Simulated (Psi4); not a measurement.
# wB97X-V/6-311+G(d,p) run of SiF4 (silicon tetrafluoride)

What is the vertical ionisation energy of SiF4 (silicon tetrafluoride) at wB97X-V/6-311+G**? 

Program for the calculation: Psi4 1.11.

6 further runs of the same task are left out: 4 that didn't finish, 2 set aside as unsound or not needed. Runs told in other sessions of the task aren't counted.

**Experimental background.**

The values below come from reference works and describe gaseous, tetrahedral SiF₄. The standard enthalpy of formation from the elements is −1615.0 ± 0.8 kJ/mol [1], and a second compilation gives −1614.95 ± 0.85 kJ/mol at 298.15 K [3], which is the same figure before rounding. An older value of −370 kcal/mol at 298.15 K [2] is less negative by some 16 kcal/mol, far outside those uncertainties, and is best set aside. For the Si–F bond length, 155.5 pm [7] stands beside an average of 1.561 ± 0.003 Å [8]. The usual value is close to 1.55 Å, which favours the shorter length and makes the longer one doubtful at the level of its stated uncertainty. The symmetric stretch ν₁ (A₁) is put at 800.8 cm⁻¹ [5] and 800 cm⁻¹ [6], and the antisymmetric stretch ν₃ (F₂) at 1029.6 [5], 1031 [4] and 1031.8 cm⁻¹ [6]. Of the bends, ν₂ (E) is given as 264.2 [5] and 268 cm⁻¹ [6], and ν₄ (F₂) as 388.7 [5], 389.4 [6] and 391 cm⁻¹ [4]. The widest disagreement among these frequencies is thus the 4 cm⁻¹ in ν₂, a mode that is forbidden in the infrared.

Photoelectron spectroscopy of the gas gives a Si 2p binding energy of 111.5 eV [9]. In soft X-ray absorption, Rydberg series converge to limits at 110.8 and 111.4 eV [11]; their separation of 0.6 eV matches the familiar spin–orbit splitting of Si 2p, so that they probably mark the 2p₃/₂ and 2p₁/₂ thresholds. Whether the photoelectron value is read as the 2p₃/₂ line or as the statistically weighted mean of the doublet, it lies about half an electronvolt or more above the corresponding energy from the series limits. It is the better guide to the absolute energy, because a series limit depends on the assignment and extrapolation of the series, whereas the splitting is less affected. The average dipole polarizability of the ground state is 5.45 × 10⁻²⁴ cm³ [10]. This is well above the purely electronic polarizability, roughly 3.3 × 10⁻²⁴ cm³, and the excess probably reflects the vibrational contribution of the strongly polar F₂ modes. A calculation with fixed nuclei omits that contribution and would fall far below the tabulated value.

Sources

[1] a printed reference work, on standard thermodynamic data of inorganic substances
[2] a printed reference work, on heats and free energies of formation of inorganic compounds
[3] a printed reference work, on standard thermochemical values of elements and compounds
[4] a printed reference work, on vibrational frequencies and rotational constants of small molecules
[5] a printed reference work, on vibrational frequencies of tetrahedral halogeno compounds
[6] a printed reference work, on vibrational frequencies of small polyatomic molecules
[7] a printed reference work, on bonding and geometry of period 3 fluorides
[8] a printed reference work, on bond lengths and angles of inorganic molecules
[9] a printed reference work, on core-level binding energies from photoelectron spectroscopy
[10] a printed reference work, on average electric dipole polarizabilities of molecules
[11] a printed reference work, on synchrotron absorption and photoionization spectroscopy of molecules

The runs below aren't set against these values.

**1. The structure to begin with**

The species is SiF4 (5 atoms), meant as a singlet with charge 0. SMILES: `F[Si](F)(F)F`. The coordinates come from a PBE0-D4/def2-TZVP relaxation.

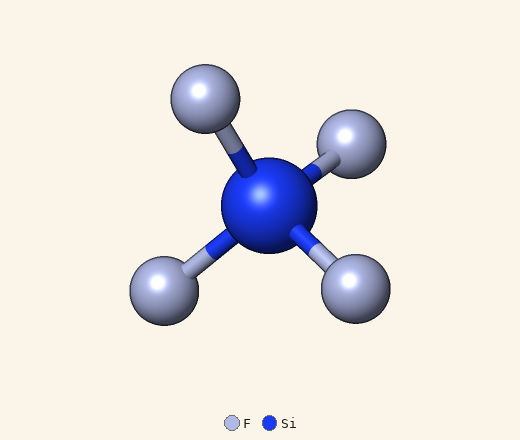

Viewed from a chosen angle; fluorine light blue, silicon blue.

**2. A single-point energy at wB97X-V/6-311+G(d,p)**

The input, run.py:

```python
import psi4

psi4.set_memory(2200000000)
psi4.set_num_threads(1)
psi4.set_output_file('run.log', False)

geom = psi4.geometry("""
0 1
F
Si 1 1.561773
F 2 1.561777 1 109.46955
F 2 1.561773 1 109.472 3 -120.00035
F 2 1.561779 1 109.47197 3 120.00071
symmetry c1
""")

options = {'basis': '6-311+G**', 'puream': True, 'e_convergence': 1e-09, 'd_convergence': 1e-08, 'scf_type': 'pk', 'dft_radial_points': 99, 'dft_spherical_points': 590}
psi4.set_options(options)

E, wfn = psi4.energy("wb97x-v", return_wfn=True)
print(f'wb97x-v energy: {E:.10f} Eh')
for k, v in sorted(psi4.core.scalar_variables().items()):
    print(f'{k:45s} {v:18.10f}')
```

The run is started by

```sh
$ python run.py
```

run.log:

```text
[...]
  Running in c1 symmetry.
[...]
  Nuclear repulsion =  271.610953926185402
[...]
  Multiplicity = 1
[...]
  Nalpha       = 25
  Nbeta        = 25
[...]
    Number of basis functions: 118
[...]
   @RKS iter   1:  -688.92179932941769   -5.85403e-01   6.02941e-03 ADIIS/DIIS
[...]
   @RKS iter   9:  -689.06424094897841   -9.32232e-12   6.97413e-09 DIIS
[...]
    Orbital Energies [Eh]
    ---------------------
    Doubly Occupied:
       1A    -66.290887     2A    -24.804799     3A    -24.804798
       4A    -24.804798     5A    -24.804785     6A     -5.542175
       7A     -3.893262     8A     -3.893262     9A     -3.893262
      10A     -1.411116    11A     -1.372639    12A     -1.372638
      13A     -1.372636    14A     -0.751160    15A     -0.678202
      16A     -0.678201    17A     -0.678200    18A     -0.621929
      19A     -0.621927    20A     -0.609032    21A     -0.609032
      22A     -0.609032    23A     -0.570223    24A     -0.570223
      25A     -0.570222
[...]
  @RKS Final Energy:  -689.06424094897841
   => Energetics <=
    Nuclear Repulsion Energy =            271.6109539261854025
    One-Electron Energy =               -1498.4658211588898666
    Two-Electron Energy =                 583.7285211033341739
    DFT Exchange-Correlation Energy =     -46.1463071797849054
    Empirical Dispersion Energy =           0.0000000000000000
    VV10 Nonlocal Energy =                  0.2084123601767822
    Total Energy =                       -689.0642409489784086
[...]
 Multipole Moments:
 ------------------------------------------------------------------------------------
     Multipole            Electronic (a.u.)      Nuclear  (a.u.)        Total (a.u.)
 ------------------------------------------------------------------------------------
 L = 1.  Multiply by 2.5417464519 to convert [e a0] to [Debye]
 Dipole X            :         -0.0000068           -0.0000001           -0.0000069
 Dipole Y            :         -0.0000005           -0.0000001           -0.0000006
 Dipole Z            :         -0.0000074            0.0000001           -0.0000073
 Magnitude           :                                                    0.0000101
[...]
```

Standard output:

```text
wb97x-v energy: -689.0642409490 Eh
CURRENT ENERGY                                   -689.0642409490
CURRENT REFERENCE ENERGY                         -689.0642409490
DD SOLVATION ENERGY                                 0.0000000000
DFT FUNCTIONAL TOTAL ENERGY                      -689.0642409490
DFT TOTAL ENERGY                                 -689.0642409490
DFT VV10 ENERGY                                     0.2084123602
DFT XC ENERGY                                     -46.1463071798
GRID ELECTRONS ALPHA                               25.0000004985
GRID ELECTRONS BETA                                25.0000004985
GRID ELECTRONS TOTAL                               50.0000009969
NUCLEAR REPULSION ENERGY                          271.6109539262
ONE-ELECTRON ENERGY                             -1498.4658211589
PCM POLARIZATION ENERGY                             0.0000000000
PE ENERGY                                           0.0000000000
SCF ITERATION ENERGY                             -689.0642409490
SCF ITERATIONS                                      9.0000000000
SCF TOTAL ENERGY                                 -689.0642409490
TWO-ELECTRON ENERGY                               583.7285211033
XC GRID RADIAL POINTS                              99.0000000000
XC GRID SPHERICAL POINTS                          590.0000000000
XC GRID TOTAL POINTS                           283981.0000000000
```

Wall time 78 s (1 thread of Intel Xeon Platinum 8375C at 2.90GHz (Ice Lake), shared host); peak memory 0.85 GiB.

**3. The doublet cation at the same level**

The input, f4si.py:

```python
import psi4

psi4.set_memory('2200 MB')
psi4.set_num_threads(1)
psi4.core.set_output_file('run.log', False)

m = psi4.geometry("""
1 2
F      0.143200    -0.791930     1.338460
Si     0.000000     0.000000     0.000000
F     -1.047100     1.144420     0.181750
F     -0.477230    -0.967810    -1.129040
F      1.381130     0.615320    -0.391170
units angstrom
symmetry c1
no_reorient
no_com
""")

options = {'reference': 'uks', 'puream': True, 'e_convergence': 1e-09, 'd_convergence': 1e-08, 'scf_type': 'pk', 'dft_radial_points': 99, 'dft_spherical_points': 590, 'maxiter': 100}
psi4.set_options(options)

e_tot, wfn = psi4.energy("wb97x-v/6-311+G**", return_wfn=True)
print(f'wb97x-v/6-311+G** energy: {e_tot:.10f} Eh')
```

The run is started by

```sh
$ python f4si.py
```

run.log:

```text
[...]
  Running in c1 symmetry.
[...]
  Nuclear repulsion =  271.610939525492370
[...]
  Multiplicity = 2
[...]
  Nalpha       = 25
  Nbeta        = 24
[...]
    Number of basis functions: 118
[...]
   @UKS iter   1:  -688.39230209694188   -5.59061e-02   4.22783e-03 DIIS/ADIIS
[...]
   @UKS iter  46:  -688.47441468646173    2.27374e-13   4.95225e-09 DIIS
[...]
   @S^2 Observed:                7.579038300E-01
[...]
    Orbital Energies [Eh]
    ---------------------
    Alpha Occupied:
       1A    -66.582117     2A    -25.158691     3A    -25.158684
       4A    -25.093857     5A    -25.093843     6A     -5.833029
       7A     -4.184795     8A     -4.184083     9A     -4.183343
      10A     -1.732473    11A     -1.709282    12A     -1.665501
      13A     -1.652009    14A     -1.048259    15A     -0.992400
      16A     -0.985073    17A     -0.964292    18A     -0.939672
      19A     -0.935221    20A     -0.928337    21A     -0.901211
      22A     -0.885999    23A     -0.885058    24A     -0.868408
      25A     -0.846402
    Alpha Virtual:
[...]
  @UKS Final Energy:  -688.47441468646173
   => Energetics <=
    Nuclear Repulsion Energy =            271.6109395254923697
    One-Electron Energy =               -1483.5779161600753469
    Two-Electron Energy =                 569.1657233913545042
    DFT Exchange-Correlation Energy =     -45.8786902187121584
    Empirical Dispersion Energy =           0.0000000000000000
    VV10 Nonlocal Energy =                  0.2055287754788846
    Total Energy =                       -688.4744146864617278
  UHF NO Occupations:
  HONO-2 :   23  A 1.9987312
  HONO-1 :   24  A 1.9978212
[...]
 Multipole Moments:
 ------------------------------------------------------------------------------------
     Multipole            Electronic (a.u.)      Nuclear  (a.u.)        Total (a.u.)
 ------------------------------------------------------------------------------------
 L = 1.  Multiply by 2.5417464519 to convert [e a0] to [Debye]
 Dipole X            :         -0.2035394            0.0000000           -0.2035394
 Dipole Y            :          0.0794261           -0.0000000            0.0794261
 Dipole Z            :          0.3423840           -0.0000000            0.3423840
 Magnitude           :                                                    0.4061571
[...]
```

Standard output:

```text
wb97x-v/6-311+G** energy: -688.4744146865 Eh
```

Run time: 5.7 min. Hardware: 1 thread of Intel Xeon Platinum 8375C at 2.90GHz (Ice Lake), shared host; peak memory 0.87 GiB.

**4. Summary of results**

Level: wB97X-V/6-311+G**.

| quantity | value |
| --- | --- |
| singlet SiF4: total energy | -689.06424 Eh |
| singlet SiF4: dipole moment | 0.00 D |
| singlet SiF4: HOMO energy | -15.52 eV |
| singlet SiF4: LUMO energy | 1.08 eV |
| singlet SiF4: HOMO–LUMO gap | 16.60 eV |
| doublet cation: total energy | -688.47441 Eh |
| doublet cation: HOMO energy (highest over α and β) | -22.25 eV |
| doublet cation: LUMO energy (lowest over α and β) | -16.60 eV |
| doublet cation: ⟨S²⟩ | 0.758 |
| vertical ionisation energy (to the doublet cation) | 16.050 eV |

What this shows: Removing an electron at fixed nuclei costs 16.05 eV (370 kcal/mol). The negative HOMO energy of the first species, 15.52 eV, lies 0.53 eV below that difference.
